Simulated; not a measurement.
**AsF3 (SMILES F[As](F)F): levels of theory compared**

We compute a comparison of 6 runs (BHLYP/STO-3G, UPBE/STO-3G, r2SCAN/STO-3G, revPBE/STO-3G, CCSDT/STO-3G, UCCSD(T)/STO-3G) of AsF3. 

The calculation is run with an electronic-structure code.

37 further runs of the same task are left out: 10 that didn't finish, 27 set aside as unsound or not needed.

**What is known from experiment.**

Arsenic trifluoride is a pyramidal molecule of C₃ᵥ symmetry. The values below are for the gas and are taken from reference works.

The As–F bond length is given as 1.706 Å [8], as 1.710 Å from electron diffraction and microwave work [7], and, in an older value, as 1.712 ± 0.005 Å [9]. The F–As–F angle is given as 95.8° [5], 95.9°, again from electron diffraction and microwave work [7], and 96.2° [6]. These values span 0.006 Å and 0.4°. A rotational constant of 0.1961011 cm⁻¹ is listed [10]; its size matches B, for rotation about an axis perpendicular to the threefold axis. Arsenic and fluorine each have a single stable isotope, so it refers to one isotopologue.

The vibrational frequencies are 738.5 cm⁻¹ for the symmetric stretch ν₁ (A₁), 336.8 cm⁻¹ for the symmetric bend ν₂ (A₁), 698.8 cm⁻¹ for the degenerate stretch ν₃ (E) and 262.0 cm⁻¹ for the degenerate bend ν₄ (E) [4]. Anharmonicity places observed stretching fundamentals below the harmonic frequencies, here by roughly 1%, which is far more than the last quoted digit.

The electric dipole moment is 2.59 ± 0.05 D [3]. In the ultraviolet photoelectron spectrum the first band, assigned to ionisation from an a₁ orbital, has a vertical energy of 13.00 eV [11].

The enthalpy of formation of the gas from the elements is −187.80 kcal/mol at 298 K and −186.82 kcal/mol at 0 K [2]. An older compilation gives −218.3 kcal/mol at 25 °C [1]; this is about 30 kcal/mol more negative than the usual value, near −188 kcal/mol, and is doubtful. Zero-point energy is greater in the molecule than in the elements from which it forms, so a static reaction energy should be more negative than the 0 K enthalpy, by roughly 2 kcal/mol.

Sources

[1] a printed reference work, on standard heats of formation of inorganic compounds
[2] a printed reference work, on standard thermochemical data for arsenic and barium compounds
[3] a printed reference work, on gas-phase electric dipole moments of inorganic molecules
[4] a printed reference work, on vibrational frequencies of pyramidal inorganic molecules and ions
[5] a printed reference work, on bond angles and electron pair repulsion in molecules
[6] a printed reference work, on shapes of AB3 molecules and bond angles
[7] a printed reference work, on gas-phase structures of small inorganic molecules
[8] a printed reference work, on bond lengths and angles of gas-phase molecules
[9] a printed reference work, on bonding and structure of organoarsenic and organoantimony compounds
[10] a printed reference work, on rotational constants and geometries of four-atomic molecules
[11] a printed reference work, on ultraviolet photoelectron ionization energies of small molecules

The runs below aren't set against these values.

## 1. The structure to begin with

The species is AsF3 (4 atoms), meant as a singlet with charge 0. SMILES: `F[As](F)F`. The F4–As2 distance was set to 4.288 Å, away from the relaxed value. At this shape a bond of the SMILES string is far longer than usual.

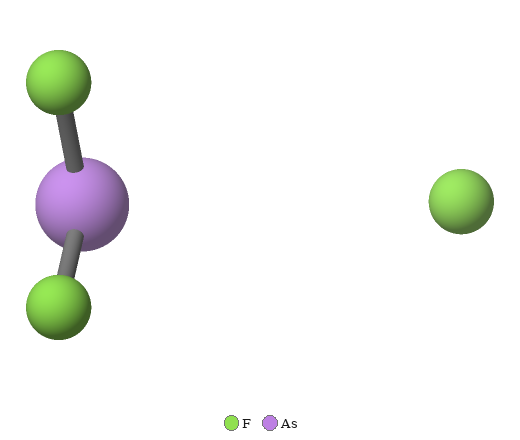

Viewed from a chosen angle; fluorine green, arsenic purple.

## 2. A single-point energy at BHLYP/STO-3G (run 1)

input.yaml

```yaml
crystal:
  periodic: [false, false, false]
  atoms:
    - {symbol: F, position_ang: [-0.694551, -1.681608, 2.860602]}
    - {symbol: As, position_ang: [-0.710631, -2.534438, 1.372322]}
    - {symbol: F, position_ang: [0.955289, -2.943128, 1.385212]}
    - {symbol: F, position_ang: [-0.296160, 0.927580, -1.124280]}
basis:
  gaussian:
    orbitals: STO-3G
hamiltonian:
  xc: {name: BHLYP}
accuracy: high
```

Run with:

```sh
dft run input.yaml --threads 1 --pin off --max-ram 3480MiB --events-out events.jsonl --progress --plain --runs-dir runs
```

The program printed:

```text
Warning: RAYON_NUM_THREADS=1 ignored (pool sized by the plan → 1); use --threads N
Functional definition: BHLYP
  name "BHLYP"
  parameter a = 0.5
  exchange = (1 - a)*b88_x + a*exact_x
  correlation = lyp_c
498 factors; integrals over basis functions are off by at most 5.0e-8 eV
mean field evaluation 1: about -68168.0271 eV, gradient 2.2e1 eV
mean field evaluation 2: about -67795.8202 eV, gradient 5.9e0 eV
mean field evaluation 4: about -68165.9320 eV, gradient 3.3e1 eV
mean field evaluation 8: about -68178.0755 eV, gradient 6.5e-2 eV
mean field evaluation 16: about -68174.3756 eV, gradient 2.3e1 eV
mean field evaluation 32: about -68178.1266 eV, gradient 9.2e-2 eV
mean field -68178.13020277 eV, -2505.5000721552 hartree, gradient 4.5e-8 eV, S^2 0.000000; 4 other end points of the search recorded, 0 dependent functions left out
reference -68178.13021861 eV, -2505.5000727375 hartree; 30, 30 occupied and 3, 3 virtual orbitals, 498 factors
Total energy: -68178.13021861 eV, -2505.5000727375 hartree
```

It took 2.7 s on 1 thread of Arm Neoverse V2, shared host; peak memory 0.11 GiB.

## 3. A single-point energy at UPBE/STO-3G (run 2)

input.yaml, as its differences from that of step 2:

```diff
@@ -8,6 +8,5 @@
 basis:
-  gaussian:
-    orbitals: STO-3G
-hamiltonian:
-  xc: {name: BHLYP}
+  gaussian: {orbitals: STO-3G}
+magnetization: {spin_polarized: true}
+hamiltonian: {xc: {name: PBE}}
 accuracy: high
```

Run with:

```sh
dft run input.yaml --threads 1 --pin off --max-ram 3480MiB --events-out events.jsonl --progress --plain --runs-dir runs
```

The program printed (excerpt; [...] marks lines left out):

```text
Warning: RAYON_NUM_THREADS=1 ignored (pool sized by the plan → 1); use --threads N
Functional definition: PBE
  name "PBE"
[...]
498 factors; integrals over basis functions are off by at most 5.0e-8 eV
[...]
mean field -68162.37063857 eV, -2504.9209188533 hartree, gradient 5.2e-9 eV, S^2 0.939289; 9 other end points of the search recorded, 0 dependent functions left out
reference -68162.37063988 eV, -2504.9209189014 hartree; 30, 30 occupied and 3, 3 virtual orbitals, 498 factors
Total energy: -68162.37063988 eV, -2504.9209189014 hartree
```

Run time: 26 s. Hardware: 1 thread of Arm Neoverse V2, shared host; peak memory 0.14 GiB.

Runs 3 to 5 aren't shown in full; the table further down has their settings and results.

## 4. The energy at UCCSD(T)/STO-3G (run 6)

run.yaml

```yaml
crystal:
  periodic: [false, false, false]
  atoms:
    - {symbol: F, position_ang: [-0.694551, -1.681608, 2.860602]}
    - {symbol: As, position_ang: [-0.710631, -2.534438, 1.372322]}
    - {symbol: F, position_ang: [0.955289, -2.943128, 1.385212]}
    - {symbol: F, position_ang: [-0.296160, 0.927580, -1.124280]}
basis:
  gaussian:
    orbitals: STO-3G
magnetization:
  spin_polarized: true
correlation:
  method: ccsd_t
  frozen_orbitals: {As: 9, F: 1}
accuracy: high
scf:
  omitted_lower_state_checks: [cluster_reference, increment]
```

Run with:

```sh
dft run run.yaml --threads 1 --pin off --max-ram 3480MiB --events-out events.jsonl --progress --plain --runs-dir runs
```

The program printed:

```text
Warning: RAYON_NUM_THREADS=1 ignored (pool sized by the plan → 1); use --threads N
[... 17 lines left out ...]
12 core orbitals not correlated: weight in the atoms' cores, before any rotation towards them, 1.000 or more for the frozen orbitals, at most 0.000 for the correlated occupied ones
[... 99 lines left out ...]
Total energy: -68120.99980120 eV, -2503.4005686220 hartree
Checks for a lower state left out: cluster_reference, increment
```

It took 5.4 s on 1 thread of Arm Neoverse V2, shared host; peak memory 0.13 GiB.

## 5. Overview of the runs

```
run            level  frozen core orbitals   energy (Eh)  wall time
  1     BHLYP/STO-3G                     –  -2505.500073      2.7 s
  2      UPBE/STO-3G                     –  -2504.920919       26 s
  3    r2SCAN/STO-3G                     –  -2505.570049       13 s
  4    revPBE/STO-3G                     –  -2505.291703      3.3 s
  5     CCSDT/STO-3G                    12  -2503.399674        6 s
  6  UCCSD(T)/STO-3G                    12  -2503.400569      5.4 s
```

## 6. Results

| quantity | value |
| --- | --- |
| run 6: total energy | -2503.40057 Eh |
| run 6: correlation energy (12 core orbitals frozen) | -81.6 mEh |
| run 6: (T) correction | -4.96 mEh |
| run 6: ⟨S²⟩ of the reference determinant | 1.006 |
| run 6: T1 diagnostic | 0.017 |

In words: Totals of different functionals can't be ranked against each other. In run 5 the log says that unrestricted orbitals would lower the reference, so the values rest on an unstable closed-shell determinant (other closed-shell runs at this shape may share the fault). In runs 1, 2, 3, 4, 5, 6 the basis is minimal, so the values are rough. In runs 1, 3, 4 a closed-shell determinant meets a far-stretched bond, which it describes badly. Spin contamination of the reference: run 6 ⟨S²⟩ = 1.01, run 2 ⟨S²⟩ = 0.94. Where it is this large, the reference is a mixture of spin states, and values that rest on it are in doubt. All runs together took 56 s, the longest 26 s.
